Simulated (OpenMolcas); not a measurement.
# SiCl2 (SMILES Cl[Si]Cl), step by step

We compute the energy (UHF/STO-3G), then the energy (CASSCF(2,2)/STO-3G), then the energy (CASPT2(2,2)/STO-3G), then the energy (SC-NEVPT2(2,2)/STO-3G), then a single-point energy (MRCI(2,2)/STO-3G) of SiCl2. 

Program for the calculation: OpenMolcas 26.06.

7 further runs of the same task are left out: 4 that didn't finish, 3 set aside as unsound or not needed.

**Experimental background.**

Dichlorosilylene is a bent triatomic molecule with a singlet ground state, ¹A₁. The properties below are for the gas and are quoted from reference works.

Spectroscopy gives a ground-state Si–Cl bond length r₀ of 2.068 Å and a Cl–Si–Cl angle of 101.5° [4]. The r₀ length includes zero-point motion and should exceed the equilibrium length of a static calculation by a few thousandths of an ångström. The symmetric stretch ν₁ lies at 521.6 cm⁻¹ and the bend ν₂ at 200.6 cm⁻¹ [4].

The origin T₀₀ of the transition from the ground state to the excited ¹B₁ state is at 30013.5 cm⁻¹ [4], about 3.7 eV. In the excited state the bond shortens to 2.032 Å and the angle opens to 123.4° [4]. Because the angle changes by 21.9°, a vertical excitation energy calculated at the ground-state geometry lies above T₀₀; the closer counterpart is the energy difference between the two relaxed states, corrected for their zero-point energies. Laser-induced fluorescence detects the molecule in silicon chloride or chlorine plasmas with excitation at 320 nm [5]. That photon energy is about 0.15 eV above the origin, so the wavelength does not mark the origin itself.

For the standard enthalpy of formation of the gas, one compilation lists −171 ± 3 kJ/mol from mass spectrometry, −167 kJ/mol from tensimetric work and −163 ± 2 kJ/mol from flow, static and equilibrium measurements [1]. Other compiled values are −169 ± 3 kJ/mol at 298 K [3] and −165.64 kJ/mol [2]. These values span 8 kJ/mol, and the stated error ranges of the two extremes do not overlap. They can expose a gross error in a calculated enthalpy but are not a fine test.

Sources

[1] a printed reference work, on structures and heats of formation of silylenes
[2] a printed reference work, on thermochemical and exergy tables of inorganic chemicals
[3] a printed reference work, on enthalpies of formation of free radicals
[4] a printed reference work, on spectroscopy of triatomic heavy carbene analogs
[5] a printed reference work, on laser-induced fluorescence detection of plasma species

This is context; the session makes no direct comparison.

### 1 The system as given

The species is SiCl2 (3 atoms), meant as a singlet with charge 0. SMILES: `Cl[Si]Cl`. The Si1–Cl3 distance was set to 5.130 Å, away from the relaxed value. At this shape a bond of the SMILES string is far longer than usual.

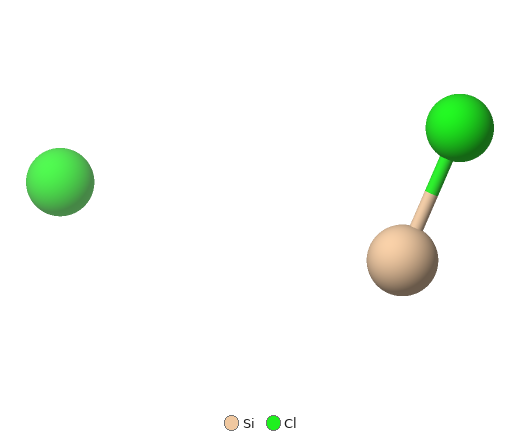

The structure, seen from a chosen angle (silicon light orange, chlorine green).

### 2 A single-point energy at UHF/STO-3G (run 1)

Contents of step1.input:

```
>>> EXPORT MOLCAS_PRINT=2

&GATEWAY
  BasLib=$CurrDir
  Coord
  3
  angstrom
  Si       2.392970      -0.056209      -2.811226
  Cl       3.969460      -0.068199      -1.497806
  Cl      -1.586770       0.025890       0.425270
  Basis=STO-3G
  Group=NoSym

&SEWARD

&SCF
  UHF
  Scramble=0.25
  PrOrbitals=1 1
```

The basis set STO-3G is read from a file made from the Basis Set Exchange's data (not shown).

On the command line:

```bash
$ export MOLCAS_MEM=1860
$ pymolcas step1.input > step1.log
```

Output, cut to the lines that bear on the results:

```text
--- Start Module: gateway ---
[...]
--- Stop Module: gateway /rc=_RC_ALL_IS_WELL_ ---
--- Start Module: seward ---
[...]
      Basis functions           27
--- Stop Module: seward /rc=_RC_ALL_IS_WELL_ ---
--- Start Module: scf ---
[...]
       Convergence after  17 Iterations
[...]
::    Total SCF energy                              -1194.7051461668
[...]
      Total spin, S                                     0.6192229267
[...]
      Total electronic charge=   48.000000
      Total            charge=   -0.000000
[...]
      Dipole Moment (debye):
      Origin of the operator (angstrom)=    1.5347   -0.0312   -1.1863
                   X= -2.3278E+00               Y=  1.7642E-02               Z= -1.9308E+00           Total=  3.0244E+00
      Quadrupole Moment (debye*angstrom):
[...]
--- Stop Module: scf /rc=_RC_ALL_IS_WELL_ ---
[...]
```

It took 1.7 s on 1 thread of Arm Neoverse V2, shared host; peak memory 0.37 GiB.

### 3 A single-point energy at CASSCF(2,2)/STO-3G (run 2)

Contents of step2.input:

```
>>> EXPORT MOLCAS_PRINT=2
&gateway
baslib = $CurrDir
coord
3
angstrom
Si       2.392970      -0.056209      -2.811226
Cl       3.969460      -0.068199      -1.497806
Cl      -1.586770       0.025890       0.425270
basis = STO-3G
group = NoSym
&seward
&rasscf
fileorb = $CurrDir/step1.UnaOrb
spin = 1
nactel = 2 0 0
inactive = 23
ras2 = 2
orblisting = Nothing
orbappear = Compact
```

The basis set STO-3G is read from a file made from the Basis Set Exchange's data (not shown).

On the command line:

```bash
$ export MOLCAS_MEM=1860
$ pymolcas step2.input > step2.log
```

Output, cut to the lines that bear on the results:

```text
--- Start Module: gateway ---
[...]
--- Stop Module: gateway /rc=_RC_ALL_IS_WELL_ ---
--- Start Module: seward ---
[...]
      Basis functions           27
--- Stop Module: seward /rc=_RC_ALL_IS_WELL_ ---
--- Start Module: rasscf ---
[...]
      Number of active orbitals                  2
[...]
      Spin quantum number                      0.0
[...]
      Active orbitals                            2
[...]
      Number of CSFs                             3
[...]
      Number of root(s) required                 1
[...]
      Convergence after  6 iterations
[...]
      printout of CI-coefficients larger than  0.05 for root  1
      energy=   -1194.704545
      conf/sym  11     Coeff  Weight
             1  20  -0.70713 0.50004
             3  02   0.70708 0.49996
      Natural orbitals and occupation numbers for root  1
      sym 1:   1.000075   0.999925
      ************************************************************************************************************************
      *                                                    Final results                                                     *
[...]
::    RASSCF root number  1 Total energy:  -1194.70454518
[...]
      Total electronic charge=   48.000000
      Total            charge=   -0.000000
[...]
      Dipole Moment (debye):
      Origin of the operator (angstrom)=    1.5347   -0.0312   -1.1863
                   X= -2.3369E+00               Y=  1.7738E-02               Z= -1.9386E+00           Total=  3.0364E+00
      Quadrupole Moment (debye*angstrom):
[...]
--- Stop Module: rasscf /rc=_RC_ALL_IS_WELL_ ---
[...]
```

Wall time 1.5 s (1 thread of Arm Neoverse V2, shared host); peak memory 0.37 GiB.

### 4 The energy at CASPT2(2,2)/STO-3G (run 3)

Contents of step3.input:

```
>>> EXPORT MOLCAS_PRINT=2

&gateway
  baslib
  $CurrDir
  coord
  3
  angstrom
  Si       2.392970      -0.056209      -2.811226
  Cl       3.969460      -0.068199      -1.497806
  Cl      -1.586770       0.025890       0.425270
  basis
  STO-3G
  group
  NoSym

&seward

&rasscf
  fileorb
  $CurrDir/step2.RasOrb
  spin
  1
  nactel
  2 0 0
  inactive
  23
  ras2
  2
  orblisting
  Nothing
  orbappear
  Compact

&caspt2
  imaginary
  0.1
  frozen
  15
```

The basis set STO-3G is read from a file made from the Basis Set Exchange's data (not shown).

On the command line:

```bash
$ export MOLCAS_MEM=1860
$ pymolcas step3.input > step3.log
```

Output, cut to the lines that bear on the results:

```text
--- Start Module: gateway ---
[...]
--- Stop Module: gateway /rc=_RC_ALL_IS_WELL_ ---
[...]
      Basis functions           27
[...]
--- Start Module: rasscf ---
[...]
      Number of active orbitals                  2
[...]
      Spin quantum number                      0.0
[...]
      Active orbitals                            2
[...]
      Number of CSFs                             3
[...]
      Number of root(s) required                 1
[...]
      Convergence after  4 iterations
[...]
      printout of CI-coefficients larger than  0.05 for root  1
      energy=   -1194.704545
      conf/sym  11     Coeff  Weight
             1  20  -0.70713 0.50004
             3  02   0.70708 0.49996
      Natural orbitals and occupation numbers for root  1
      sym 1:   1.000075   0.999925
      ************************************************************************************************************************
      *                                                    Final results                                                     *
[...]
::    RASSCF root number  1 Total energy:  -1194.70454519
[...]
      Total electronic charge=   48.000000
      Total            charge=   -0.000000
[...]
      Dipole Moment (debye):
      Origin of the operator (angstrom)=    1.5347   -0.0312   -1.1863
                   X= -2.3369E+00               Y=  1.7737E-02               Z= -1.9386E+00           Total=  3.0364E+00
      Quadrupole Moment (debye*angstrom):
[...]
--- Stop Module: rasscf /rc=_RC_ALL_IS_WELL_ ---
--- Start Module: caspt2 ---
[...]
 ###    WARNING: User changed nr of frozen orbitals.                         ###
 ###############################################################################
[...]
      E2 (Variational):          -0.0218387031
      Total energy:           -1194.7263838883
[...]
      Reference weight:           0.98480
[...]
::    CASPT2 Root  1     Total energy:  -1194.72638389
[...]
--- Stop Module: caspt2 /rc=_RC_ALL_IS_WELL_ ---
[...]
```

Wall time 1.6 s (1 thread of Arm Neoverse V2, shared host); peak memory 0.37 GiB.

### 5 A single-point energy at SC-NEVPT2(2,2)/STO-3G (run 4)

Contents of step4.inp:

```
&gateway
 baslib=$CurrDir
 coord
 3
 angstrom
 Si       2.392970      -0.056209      -2.811226
 Cl       3.969460      -0.068199      -1.497806
 Cl      -1.586770       0.025890       0.425270
 basis=STO-3G
 group=NoSym

&seward

&rasscf
 fileorb=$CurrDir/step2.RasOrb
 spin=1
 nactel=2 0 0
 inactive=23
 ras2=2
 orblisting=Nothing
 orbappear=Compact

&caspt2
 sc-nevpt2
 frozen=15
```

The basis set STO-3G is read from a file made from the Basis Set Exchange's data (not shown).

On the command line:

```bash
$ export MOLCAS_MEM=1860
$ pymolcas step4.inp > step4.log
```

Output, cut to the lines that bear on the results:

```text
--- Start Module: gateway ---
[...]
--- Stop Module: gateway /rc=_RC_ALL_IS_WELL_ ---
[...]
      Basis functions           27
[...]
--- Start Module: rasscf ---
[...]
      Number of active orbitals                  2
[...]
      Spin quantum number                      0.0
[...]
      Active orbitals                            2
[...]
      Number of CSFs                             3
[...]
      Number of root(s) required                 1
[...]
      Convergence after  4 iterations
[...]
      printout of CI-coefficients larger than  0.05 for root  1
      energy=   -1194.704545
      conf/sym  11     Coeff  Weight
             1  20  -0.70713 0.50004
             3  02   0.70708 0.49996
      Natural orbitals and occupation numbers for root  1
      sym 1:   1.000075   0.999925
      ************************************************************************************************************************
      *                                                    Final results                                                     *
[...]
::    RASSCF root number  1 Total energy:  -1194.70454519
[...]
      Total electronic charge=   48.000000
      Total            charge=   -0.000000
[...]
      Dipole Moment (debye):
      Origin of the operator (angstrom)=    1.5347   -0.0312   -1.1863
                   X= -2.3369E+00               Y=  1.7737E-02               Z= -1.9386E+00           Total=  3.0364E+00
      Quadrupole Moment (debye*angstrom):
[...]
--- Stop Module: rasscf /rc=_RC_ALL_IS_WELL_ ---
--- Start Module: caspt2 ---
[...]
 ###    WARNING: User changed nr of frozen orbitals.                         ###
 ###############################################################################
[...]
      E2 (Variational):          -0.0218295283
[...]
      E2 (Variational):          -0.0218295292
      Total energy:           -1194.7263747144
[...]
      Reference weight:           0.98458
[...]
::    SC-NEVPT2 Root  1     Total energy:  -1194.72637471
[...]
--- Stop Module: caspt2 /rc=_RC_ALL_IS_WELL_ ---
[...]
```

Run time: 1.5 s. Hardware: 1 thread of Arm Neoverse V2, shared host; peak memory 0.37 GiB.

### 6 A single-point energy at MRCI(2,2)/STO-3G (run 5)

Contents of step5.inp:

```
* Cl2Si MRCI
&GATEWAY
BasLib=$CurrDir
Coord
3
angstrom
Si       2.392970      -0.056209      -2.811226
Cl       3.969460      -0.068199      -1.497806
Cl      -1.586770       0.025890       0.425270
Basis=STO-3G
Group=NoSym
&SEWARD
&RASSCF
FileOrb=$CurrDir/step2.RasOrb
Spin=1
Nactel=2 0 0
Inactive=23
Ras2=2
OrbListing=Nothing
OrbAppear=Compact
&MOTRA
LumOrb
Frozen=15
&GUGA
Electrons=18
Spin=1
Inactive=8
Active=2
CIAll=1
&MRCI
SDCI
```

The basis set STO-3G is read from a file made from the Basis Set Exchange's data (not shown).

On the command line:

```bash
$ export MOLCAS_MEM=1860
$ pymolcas step5.inp > step5.log
```

Output, cut to the lines that bear on the results:

```text
--- Start Module: gateway ---
[...]
--- Stop Module: gateway /rc=_RC_ALL_IS_WELL_ ---
[...]
      Basis functions           27
[...]
      Number of active orbitals                  2
[...]
      Spin quantum number                      0.0
[...]
      Active orbitals                            2
[...]
      Number of CSFs                             3
[...]
      Number of root(s) required                 1
[...]
      Convergence after  4 iterations
[...]
      printout of CI-coefficients larger than  0.05 for root  1
      energy=   -1194.704545
      conf/sym  11     Coeff  Weight
             1  20  -0.70713 0.50004
             3  02   0.70708 0.49996
      Natural orbitals and occupation numbers for root  1
      sym 1:   1.000075   0.999925
      ************************************************************************************************************************
      *                                                    Final results                                                     *
[...]
::    RASSCF root number  1 Total energy:  -1194.70454519
[...]
      Dipole Moment (debye):
      Origin of the operator (angstrom)=    1.5347   -0.0312   -1.1863
                   X= -2.3369E+00               Y=  1.7737E-02               Z= -1.9386E+00           Total=  3.0364E+00
      Quadrupole Moment (debye*angstrom):
[...]
      *** WARNING: Default frozen orbitals is overwritten by user input.
      *** Default values:  12
[...]
--- Start Module: guga ---
[...]
--- Stop Module: guga /rc=_RC_ALL_IS_WELL_ ---
--- Start Module: mrci ---
[...]
       (But an ACPF correction will be computed)
       USE THE DEFAULT ACPF G-VALUE GFAC=  0.11111111111111110
[...]
                      CI ENERGY: -1194.73572970
[...]
                ACPF CORRECTION:    -0.00101490
[...]
      Total electronic charge=   48.000000
      Total            charge=   -0.000000
[...]
     ACPF CORRECTION:     -0.00101490
[...]
  CI State   1     Total energy:  -1194.73572970     QDav:     -0.00114643     QACPF:     -0.00101490
[...]
--- Stop Module: mrci /rc=_RC_ALL_IS_WELL_ ---
[...]
```

It took 1.7 s on 1 thread of Arm Neoverse V2, shared host; peak memory 0.37 GiB.

### 7 Outcome

| quantity | value |
| --- | --- |
| run 1, UHF/STO-3G: total energy | -1194.70515 Eh |
| run 1, UHF/STO-3G: dipole moment | 3.02 D |
| run 1, UHF/STO-3G: HOMO energy | -5.10 eV |
| run 1, UHF/STO-3G: LUMO energy | 1.51 eV |
| run 1, UHF/STO-3G: HOMO–LUMO gap | 6.61 eV |
| run 1, UHF/STO-3G: ⟨S²⟩ | 1.003 |
| run 2, CASSCF(2,2)/STO-3G: total energy | -1194.70455 Eh |
| run 2, CASSCF(2,2)/STO-3G: dipole moment (CASSCF density) | 3.04 D |
| run 3, CASPT2(2,2)/STO-3G: total energy | -1194.72638 Eh |
| run 3, CASPT2(2,2)/STO-3G: dipole moment (CASSCF density) | 3.04 D |
| run 4, SC-NEVPT2(2,2)/STO-3G: total energy | -1194.72637 Eh |
| run 4, SC-NEVPT2(2,2)/STO-3G: dipole moment (CASSCF density) | 3.04 D |
| run 5, MRCI(2,2)/STO-3G: total energy | -1194.73573 Eh |
| run 5, MRCI(2,2)/STO-3G: dipole moment (CASSCF density) | 3.04 D |

**Reading.** ⟨S²⟩ (run 1, UHF/STO-3G) is 1.00 where a pure singlet has 0.00: the reference is spin-contaminated.
